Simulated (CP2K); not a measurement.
# C2HF3 (trifluoroethylene) at PM3

What is the vertical singlet–triplet gap of C2HF3 (trifluoroethylene) at PM3? 

The results are computed with CP2K 2026.2.

2 further runs of the same task are left out: 1 that didn't finish, 1 set aside as unsound or not needed.

**What is known from experiment.**

A reference work gives 0 K onsets for three dissociative photoionization channels of the gas. Formation of CHF₂⁺ + CF begins at 13.856 ± 0.007 eV, of CF⁺ + CHF₂ at 14.16 ± 0.03 eV, and of CHF⁺ + CF₂ at 14.54 ± 0.02 eV [1]. The first two channels give the same pair of fragments, which requires an atom to migrate between the carbons before the C–C bond breaks, and differ only in which fragment carries the charge, so their separation of 0.30 eV is the amount by which the ionisation energy of CF exceeds that of CHF₂. All three onsets include zero-point energy. The fragments hold less of it than the parent molecule, which places the onsets below purely electronic reaction energies by roughly 0.1–0.3 eV, more than the quoted uncertainties.

The gas-phase enthalpy of formation derived from photoionization onsets is −494.6 ± 4.8 kJ/mol at 0 K and −499.9 ± 4.8 kJ/mol at 298 K [1]. These are one determination expressed at two temperatures, not two independent results.

Reference works also give a first ionisation potential of 10.14 eV [2] and a proton affinity of 699.4 kJ/mol [3], the latter being the enthalpy released when the molecule takes up a proton.

For the magnitude of the electric dipole moment, two reference works give 1.32 D [4] and 1.40 D [5], a difference of 0.08 D, or about 6%. The higher value carries a lower accuracy grade in its source.

Sources

[1] a printed reference work, on dissociative photoionization thermochemistry of fluorinated ethenes
[2] a printed reference work, on ionization potentials of molecular species
[3] a printed reference work, on gas-phase proton affinities of small molecules
[4] a printed reference work, on electric dipole moments of small molecules
[5] a printed reference work, on selected electric dipole moments of small molecules

This is context; the session makes no direct comparison.

## (1) Starting point

The species is C2HF3 (6 atoms), meant as a singlet with charge 0. SMILES: `FC=C(F)F`. Geometry: relaxed at PBE0-D4/def2-TZVP.

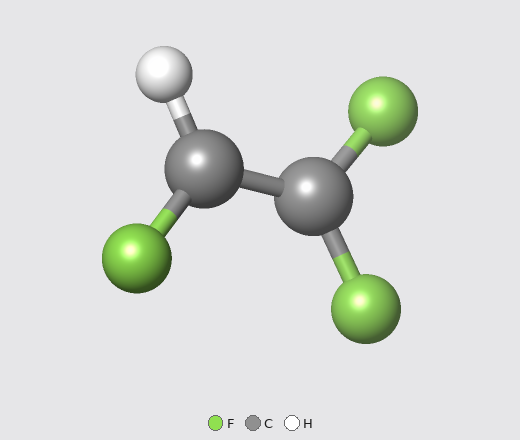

The structure, seen from a chosen angle (fluorine green, carbon grey, hydrogen white).

## (2) A single-point energy at PM3

The input, run.inp:

```
&GLOBAL
   PROJECT_NAME run
   RUN_TYPE ENERGY
   PRINT_LEVEL MEDIUM
&END GLOBAL

&FORCE_EVAL
   METHOD Quickstep
   &DFT
      &QS
         METHOD PM3
         EPS_DEFAULT 1.0E-10
         &SE
            &COULOMB
               CUTOFF [angstrom] 50
               RC_RANGE [angstrom] 0
            &END COULOMB
            &EXCHANGE
               CUTOFF [angstrom] 50
               RC_RANGE [angstrom] 0
            &END EXCHANGE
         &END SE
      &END QS
      &POISSON
         PERIODIC NONE
         POISSON_SOLVER ANALYTIC
      &END POISSON
      # self-consistent field
      &SCF
         SCF_GUESS ATOMIC
         EPS_SCF 1.0E-07
         MAX_SCF 100
         &DIAGONALIZATION
            ALGORITHM STANDARD
         &END DIAGONALIZATION
         &MIXING
            METHOD DIRECT_P_MIXING
            ALPHA 0.4
         &END MIXING
      &END SCF
      # extra output
      &PRINT
         &MOMENTS
            PERIODIC F
            REFERENCE COM
            MAX_MOMENT 1
         &END MOMENTS
         &MO ON
            ENERGIES T
            OCCUPATION_NUMBERS T
            NDIGITS 6
            &EACH
               QS_SCF 0
            &END EACH
            ADD_LAST NUMERIC
         &END MO
         &HIRSHFELD OFF
         &END HIRSHFELD
      &END PRINT
   &END DFT
   # atoms, cell and kinds
   &SUBSYS
      &CELL
         ABC 11.8 12.5 12.6
         PERIODIC NONE
      &END CELL
      &COORD
         F     -0.886000    -0.775600     1.311900
         C     -0.353300     0.181600     0.553600
         C      0.342700    -0.121300    -0.526600
         F      0.577800    -1.334100    -0.955300
         F      0.885500     0.787000    -1.303100
         H     -0.524600     1.198400     0.873400
      &END COORD
      &TOPOLOGY
         &CENTER_COORDINATES
         &END CENTER_COORDINATES
      &END TOPOLOGY
   &END SUBSYS
&END FORCE_EVAL
```

The run is started by

```
$ OMP_NUM_THREADS=1 cp2k.psmp -i run.inp > run.out 2>&1
```

Log:

```text
CP2K| version string:                                       CP2K version 2026.2
[...]
 GLOBAL| Method name                                                        CP2K
[...]
 GLOBAL| Run type                                                         ENERGY
[...]
                             - Atoms:                                          6
[...]
                             - Spherical basis functions:                     21
[...]
 Number of electrons:                                                         30
[...]
     1 P_Mix/Diag. 0.40E+00    0.0     0.69844130       -53.0909117994 -5.31E+01
[...]
    18 DIIS/Diag.  0.31E-07    0.0     0.00000006       -57.7987399660 -1.78E-13
  *** SCF run converged in    18 steps ***
  Core-core repulsion energy [eV]:                           2123.78238883529821
  Core Hamiltonian energy [eV]:                             -2677.62593474940786
  Two-electron integral energy [eV]:                        -2037.88030745119909
  Electronic energy [eV]:                                   -3696.56608847500684
  Total energy [eV]:                                        -1572.78369963970908
  Atomic reference energy [eV]:                              1567.62244434529202
  Heat of formation [kcal/mol]:                              -119.02138401958992
[...]
 SE_DIPOLE| Moment [Debye]          0.19015173      -1.25728044      -0.36238586
 SE_DIPOLE| Derivative [a.u.]       0.00000000       0.00000000       0.00000000
 ENERGY| Total FORCE_EVAL ( QS ) energy [hartree]            -57.798739965985355
[...]
```

It took 0.95 s on 1 thread of Intel Xeon Platinum 8488C (Sapphire Rapids), shared host; peak memory 0.19 GiB.

## (3) The triplet, same level

The input, gas.inp:

```
&FORCE_EVAL
  METHOD Quickstep
  &DFT
    MULTIPLICITY 3
    UKS T
    &QS
      METHOD PM3
      EPS_DEFAULT 1.0E-10
      &SE
        &COULOMB
          CUTOFF [angstrom] 50
          RC_RANGE [angstrom] 0
        &END
        &EXCHANGE
          CUTOFF [angstrom] 50
          RC_RANGE [angstrom] 0
        &END
      &END
    &END
    &POISSON
      PERIODIC NONE
      POISSON_SOLVER ANALYTIC
    &END
    &SCF
      SCF_GUESS ATOMIC
      EPS_SCF 1.0E-07
      MAX_SCF 100
      &DIAGONALIZATION
        ALGORITHM STANDARD
      &END
      &MIXING
        METHOD DIRECT_P_MIXING
        ALPHA 0.4
      &END
    &END
    &PRINT
      &MOMENTS
        PERIODIC F
        REFERENCE COM
        MAX_MOMENT 1
      &END
      &MO ON
        ENERGIES T
        OCCUPATION_NUMBERS T
        NDIGITS 6
        &EACH
          QS_SCF 0
        &END
        ADD_LAST NUMERIC
      &END
      &HIRSHFELD OFF
      &END
    &END
  &END
  &SUBSYS
    &CELL
      ABC 11.8 12.5 12.6
      PERIODIC NONE
    &END
    &COORD
      F     -0.886000    -0.775600     1.311900
      C     -0.353300     0.181600     0.553600
      C      0.342700    -0.121300    -0.526600
      F      0.577800    -1.334100    -0.955300
      F      0.885500     0.787000    -1.303100
      H     -0.524600     1.198400     0.873400
    &END
    &TOPOLOGY
      &CENTER_COORDINATES
      &END
    &END
  &END
&END
&GLOBAL
  PROJECT_NAME gas
  RUN_TYPE ENERGY
  PRINT_LEVEL MEDIUM
&END
```

The run is started by

```
$ OMP_NUM_THREADS=1 cp2k.psmp -i gas.inp -o gas.out
```

Log:

```text
CP2K| version string:                                       CP2K version 2026.2
[...]
 GLOBAL| Method name                                                        CP2K
[...]
 GLOBAL| Run type                                                         ENERGY
[...]
                             - Atoms:                                          6
[...]
                             - Spherical basis functions:                     21
[...]
 Number of electrons:                                                         16
[...]
     1 P_Mix/Diag. 0.40E+00    0.0     0.43338622       -53.0909117994 -5.31E+01
[...]
    61 DIIS/Diag.  0.64E-07    0.0     0.00000009       -57.6671472973 -3.20E-13
  *** SCF run converged in    61 steps ***
  Core-core repulsion energy [eV]:                           2123.78238883529821
  Core Hamiltonian energy [eV]:                             -2681.59478137235010
  Two-electron integral energy [eV]:                        -2022.78097696399345
  Electronic energy [eV]:                                   -3692.98526985434683
  Total energy [eV]:                                        -1569.20288101904862
  Atomic reference energy [eV]:                              1567.62244434529202
  Heat of formation [kcal/mol]:                               -36.44573839804102
[...]
 SE_DIPOLE| Moment [Debye]          0.30612624      -1.07146134      -0.52880120
 SE_DIPOLE| Derivative [a.u.]       0.00000000       0.00000000       0.00000000
 ENERGY| Total FORCE_EVAL ( QS ) energy [hartree]            -57.667147297286967
[...]
```

Wall time 1.1 s (1 thread of Intel Xeon Platinum 8488C (Sapphire Rapids), shared host); peak memory 0.19 GiB.

## (4) What came out

Level: PM3.

```
                                        quantity            value
                           singlet: total energy     -57.79874 Eh
                          singlet: dipole moment           1.32 D
                            singlet: HOMO energy        -10.78 eV
                      singlet: heat of formation  -119.0 kcal/mol
                           triplet: total energy     -57.66715 Eh
                          triplet: dipole moment           1.23 D
     triplet: HOMO energy (highest over α and β)         -7.32 eV
                      triplet: heat of formation   -36.4 kcal/mol
vertical energy of the triplet above the singlet         3.581 eV
```

At this shape the triplet lies 3.58 eV (83 kcal/mol) above the singlet.
